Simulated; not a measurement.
**One shape, several levels: SiH4 (silane)**

Wanted: a comparison of 6 runs (B2PLYP/3-21G, B2PLYP/6-31G, PBE/6-31G, BCCD(T)/3-21G, CCSDT/3-21G, FCI/3-21G) of SiH4 (silane). 

The calculation is run with an electronic-structure code.

53 further runs of the same task are left out: 2 that didn't finish, 51 set aside as unsound or not needed.

**Experimental background.**

All values here are for the gas-phase molecule and come from reference works, so they suit general comparison rather than fine tests. The Si–H bond length is given as 1.480 ± 0.005 Å [3], with 1.479 Å [1] and 1.481 Å [2] beside it.

The vibrational fundamentals include the symmetric stretch ν₁ (a₁) at 2187.0 cm⁻¹, the antisymmetric stretch ν₃ (t₂) at 2190.6 cm⁻¹ and the bend ν₄ (t₂) at 914.2 cm⁻¹ [7]. Anharmonicity puts the observed stretches roughly 80 cm⁻¹ below harmonic frequencies, far more than the gap between the two.

The standard enthalpy of formation of the gas is 34.3 kJ/mol [4]; another compilation gives 8.2 kcal/mol at 298.15 K [6], which is the same value within rounding. Relative to a static reaction energy from solid silicon and H₂, zero-point motion raises the enthalpy by about 20 kJ/mol, and thermal terms at room temperature lower it by about 10 kJ/mol.

The first ionisation energy is 11.00 ± 0.02 eV [10]. This corresponds to the adiabatic threshold; vertical ionisation lies more than 1 eV higher, because the cation distorts strongly from the tetrahedral shape.

For the Si 2p core level, Rydberg series limits in soft X-ray absorption lie at 107.2 eV (2p₃/₂) and 107.8 eV (2p₁/₂) [9]. The difference of 0.6 eV is the spin-orbit splitting. Photoelectron spectroscopy gives a Si 2p binding energy of 107.1 eV [12], slightly below both limits.

Gas-kinetic measurements give Arrhenius activation energies for hydrogen abstraction. For attack by CF₃ they are 4.9 kcal/mol with SiH₄ and 6.0 kcal/mol with SiD₄; for CH₃ they are 6.9 and 8.2 kcal/mol [8]. Deuteration thus raises the activation energy by 1.1 and 1.3 kcal/mol, in the direction expected from the lower zero-point energy of the Si–D bond. These are fitted rate parameters, not classical barrier heights.

The remaining values are less secure. The bend ν₂ (e) is listed at 974.6 cm⁻¹ [7], a little above the usual value of about 970 cm⁻¹. Stretching frequencies of 2180 cm⁻¹ (symmetric) and 2183 cm⁻¹ (antisymmetric) [1] are old and several cm⁻¹ too low. A formation enthalpy of 30.54 kJ/mol [5] is likewise an older figure, below the now usual 34 kJ/mol. The average dipole polarizability of 5.44 × 10⁻²⁴ cm³ [11] is unusually high, the usual value being about 4.8 × 10⁻²⁴ cm³.

Sources

[1] a printed reference work, on XH stretching frequencies of simple hydrides
[2] a printed reference work, on equilibrium geometries of small hydride molecules
[3] a printed reference work, on bond lengths and angles of inorganic molecules
[4] a printed reference work, on standard thermodynamic data of inorganic substances
[5] a printed reference work, on standard thermochemical data of inorganic and organic substances
[6] a printed reference work, on standard thermochemical properties of inorganic compounds
[7] a printed reference work, on vibrational frequencies of small polyatomic molecules
[8] a printed reference work, on gas-phase hydrogen abstraction by radicals from silanes
[9] a printed reference work, on synchrotron absorption and photoionization spectroscopy of molecules
[10] a printed reference work, on ionisation energies of gas-phase atoms and small molecules
[11] a printed reference work, on average electric dipole polarizabilities of molecules
[12] a printed reference work, on core-level binding energies from photoelectron spectroscopy

The runs below aren't set against these values.

### Step 1. Starting point

SiH4 has 5 atoms, charge 0, and is taken as a singlet. SMILES: `[SiH4]`. The H2–Si1 distance was set to 2.969 Å, away from the relaxed value. At this shape a bond of the SMILES string is far longer than usual.

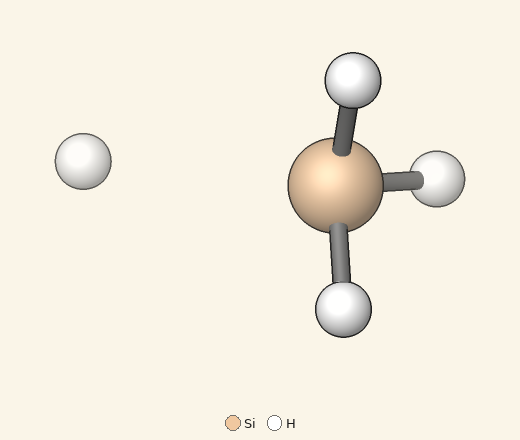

Viewed from a chosen angle; silicon light orange, hydrogen white.

### Step 2. A single-point energy at B2PLYP/3-21G (run 1)

The input, run.yaml:

```yaml
basis:
  gaussian:
    orbitals: 3-21G.json
crystal:
  periodic: [false, false, false]
  atoms:
    - symbol: Si
      position_ang: [-0.967605, 0.688404, -0.891105]
    - symbol: H
      position_ang: [0.967600, -0.688400, 0.890900]
    - symbol: H
      position_ang: [-2.298605, 0.733304, -0.235005]
    - symbol: H
      position_ang: [-1.072705, -0.051896, -2.173605]
    - symbol: H
      position_ang: [-0.499105, 2.072204, -1.155205]
hamiltonian:
  xc: {name: B2PLYP}
accuracy: high
correlation:
  frozen_orbitals: {H: 0, Si: 5}
```

The basis set 3-21G is read from a file made from the Basis Set Exchange's data (not shown).

Command:

```sh
$ dft run run.yaml --threads 1 --pin off --max-ram 2610MiB --events-out events.jsonl --progress --plain --runs-dir runs
```

Standard output:

```text
Warning: RAYON_NUM_THREADS=1 ignored (pool sized by the plan → 1); use --threads N
Functional definition: B2PLYP
  name "B2PLYP"
  parameter a = 0.53
  parameter c = 0.27
  exchange = (1 - a)*b88_x + a*exact_x
  correlation = (1 - c)*lyp_c + c*(mp2_os + mp2_ss)
418 factors; integrals over basis functions are off by at most 3.2e-9 eV
mean field evaluation 1: about -7890.8412 eV, gradient 5.1e0 eV
mean field evaluation 2: about -7890.8333 eV, gradient 5.1e0 eV
mean field evaluation 4: about -7890.9793 eV, gradient 9.7e-1 eV
mean field evaluation 8: about -7890.9852 eV, gradient 1.0e-3 eV
mean field -7890.98524301 eV, -289.9883589785 hartree, gradient 6.3e-8 eV, S^2 0.000000; 0 other end points of the search recorded, 0 dependent functions left out; unrestricted orbitals would lower it
5 core orbitals not correlated: weight in the atoms' cores, before any rotation towards them, 1.000 or more for the frozen orbitals, at most 0.000 for the correlated occupied ones
reference -7890.98526411 eV, -289.9883597542 hartree; 4, 4 occupied and 12, 12 virtual orbitals, 418 factors
second order -3.38912544 eV of doubles, -0.00000000 eV of singles
Total energy: -7891.90032798 eV, -290.0219877311 hartree
```

Run time: 1.1 s. Hardware: 1 thread of Arm Neoverse V1, shared host.

### Step 3. The energy at B2PLYP/6-31G (run 2)

The input, input.yaml:

```yaml
crystal:
  periodic: [false, false, false]
  atoms:
    - symbol: Si
      position_ang: [-0.967605, 0.688404, -0.891105]
    - symbol: H
      position_ang: [0.967600, -0.688400, 0.890900]
    - symbol: H
      position_ang: [-2.298605, 0.733304, -0.235005]
    - symbol: H
      position_ang: [-1.072705, -0.051896, -2.173605]
    - symbol: H
      position_ang: [-0.499105, 2.072204, -1.155205]
basis:
  gaussian:
    orbitals: 6-31G
magnetization:
  spin_polarized: false
  initial_magnetization: 0
hamiltonian:
  xc: {name: B2PLYP}
correlation:
  frozen_orbitals: {H: 0, Si: 5}
accuracy: high
```

Command:

```sh
$ dft run input.yaml --threads 1 --pin off --max-ram 2610MiB --events-out events.jsonl --progress --plain --runs-dir runs
```

Standard output, shortened:

```text
Warning: RAYON_NUM_THREADS=1 ignored (pool sized by the plan → 1); use --threads N
[... 2 set-up lines as earlier in the session ...]
[...]
477 factors; integrals over basis functions are off by at most 2.6e-9 eV
[...]
mean field -7931.82317150 eV, -291.4891251697 hartree, gradient 5.7e-8 eV, S^2 0.000000; 0 other end points of the search recorded, 0 dependent functions left out; unrestricted orbitals would lower it
5 core orbitals not correlated: weight in the atoms' cores, before any rotation towards them, 1.000 or more for the frozen orbitals, at most 0.000 for the correlated occupied ones
reference -7931.82319358 eV, -291.4891259813 hartree; 4, 4 occupied and 12, 12 virtual orbitals, 477 factors
second order -3.28635776 eV of doubles, -0.00000000 eV of singles
Total energy: -7932.71051018 eV, -291.5217342646 hartree
```

It took 1.2 s on 1 thread of Arm Neoverse V1, shared host.

Runs 3 to 5 aren't shown in full; the table further down has their settings and results.

### Step 4. A single-point energy at FCI/3-21G (run 6)

The input, input.yaml:

```yaml
crystal:
  periodic: [false, false, false]
  atoms:
    - {symbol: Si, position_ang: [-0.967605, 0.688404, -0.891105]}
    - {symbol: H, position_ang: [0.967600, -0.688400, 0.890900]}
    - {symbol: H, position_ang: [-2.298605, 0.733304, -0.235005]}
    - {symbol: H, position_ang: [-1.072705, -0.051896, -2.173605]}
    - {symbol: H, position_ang: [-0.499105, 2.072204, -1.155205]}
basis:
  gaussian:
    orbitals: 3-21G.json
magnetization:
  spin_polarized: false
  initial_magnetization: 0
correlation:
  method: fci
  frozen_orbitals: {H: 0, Si: 5}
accuracy: high
```

The basis set 3-21G is read from a file made from the Basis Set Exchange's data (not shown).

Command:

```sh
$ dft run input.yaml --threads 1 --pin off --max-ram 2610MiB --events-out events.jsonl --progress --plain --runs-dir runs
```

Standard output, shortened:

```text
Warning: RAYON_NUM_THREADS=1 ignored (pool sized by the plan → 1); use --threads N
Functional definition: HF
  name "HF"
[...]
418 factors; integrals over basis functions are off by at most 3.2e-9 eV
[...]
mean field -7878.24579501 eV, -289.5201929000 hartree, gradient 6.4e-8 eV, S^2 0.000000; 0 other end points of the search recorded, 0 dependent functions left out; unrestricted orbitals would lower it
[...]
unrestricted determinant -7879.91110800 eV, -289.5813920233 hartree, S^2 0.8945
5 core orbitals not correlated: weight in the atoms' cores, before any rotation towards them, 1.000 or more for the frozen orbitals, at most 0.000 for the correlated occupied ones
reference -7878.24579501 eV, -289.5201929000 hartree; 4, 4 occupied and 12, 12 virtual orbitals, 418 factors
state -7882.18079763 eV, -289.6648015788 hartree
Total energy: -7882.18079763 eV, -289.6648015788 hartree
```

Run time: 11 s. Hardware: 1 thread of Arm Neoverse V1, shared host; peak memory 0.31 GiB.

### Step 5. The series

```tsv
run	level	frozen core orbitals	energy (Eh)	wall time
1	B2PLYP/3-21G	5	-290.021988	1.1 s
2	B2PLYP/6-31G	5	-291.521734	1.2 s
3	PBE/6-31G	–	-291.532184	0.87 s
4	BCCD(T)/3-21G	5	-289.664069	0.18 s
5	CCSDT/3-21G	5	-289.664714	0.32 s
6	FCI/3-21G	5	-289.664802	11 s
```

### Step 6. Summary of results

| quantity | value |
| --- | --- |
| run 6: total energy | -289.66480 Eh |
| run 6: correlation energy (5 core orbitals frozen) | -144.6 mEh |

**Reading.** Against full CI in this basis: BCCD(T) +0.7 mEh; CCSDT +0.1 mEh. Totals of different functionals can't be ranked against each other. In runs 1, 2, 4, 5 the log says that unrestricted orbitals would lower the reference, so the values rest on an unstable closed-shell determinant (other closed-shell runs at this shape may share the fault). In runs 1, 2, 3 a closed-shell determinant meets a far-stretched bond, which it describes badly. All runs together took 14 s, the longest 11 s.
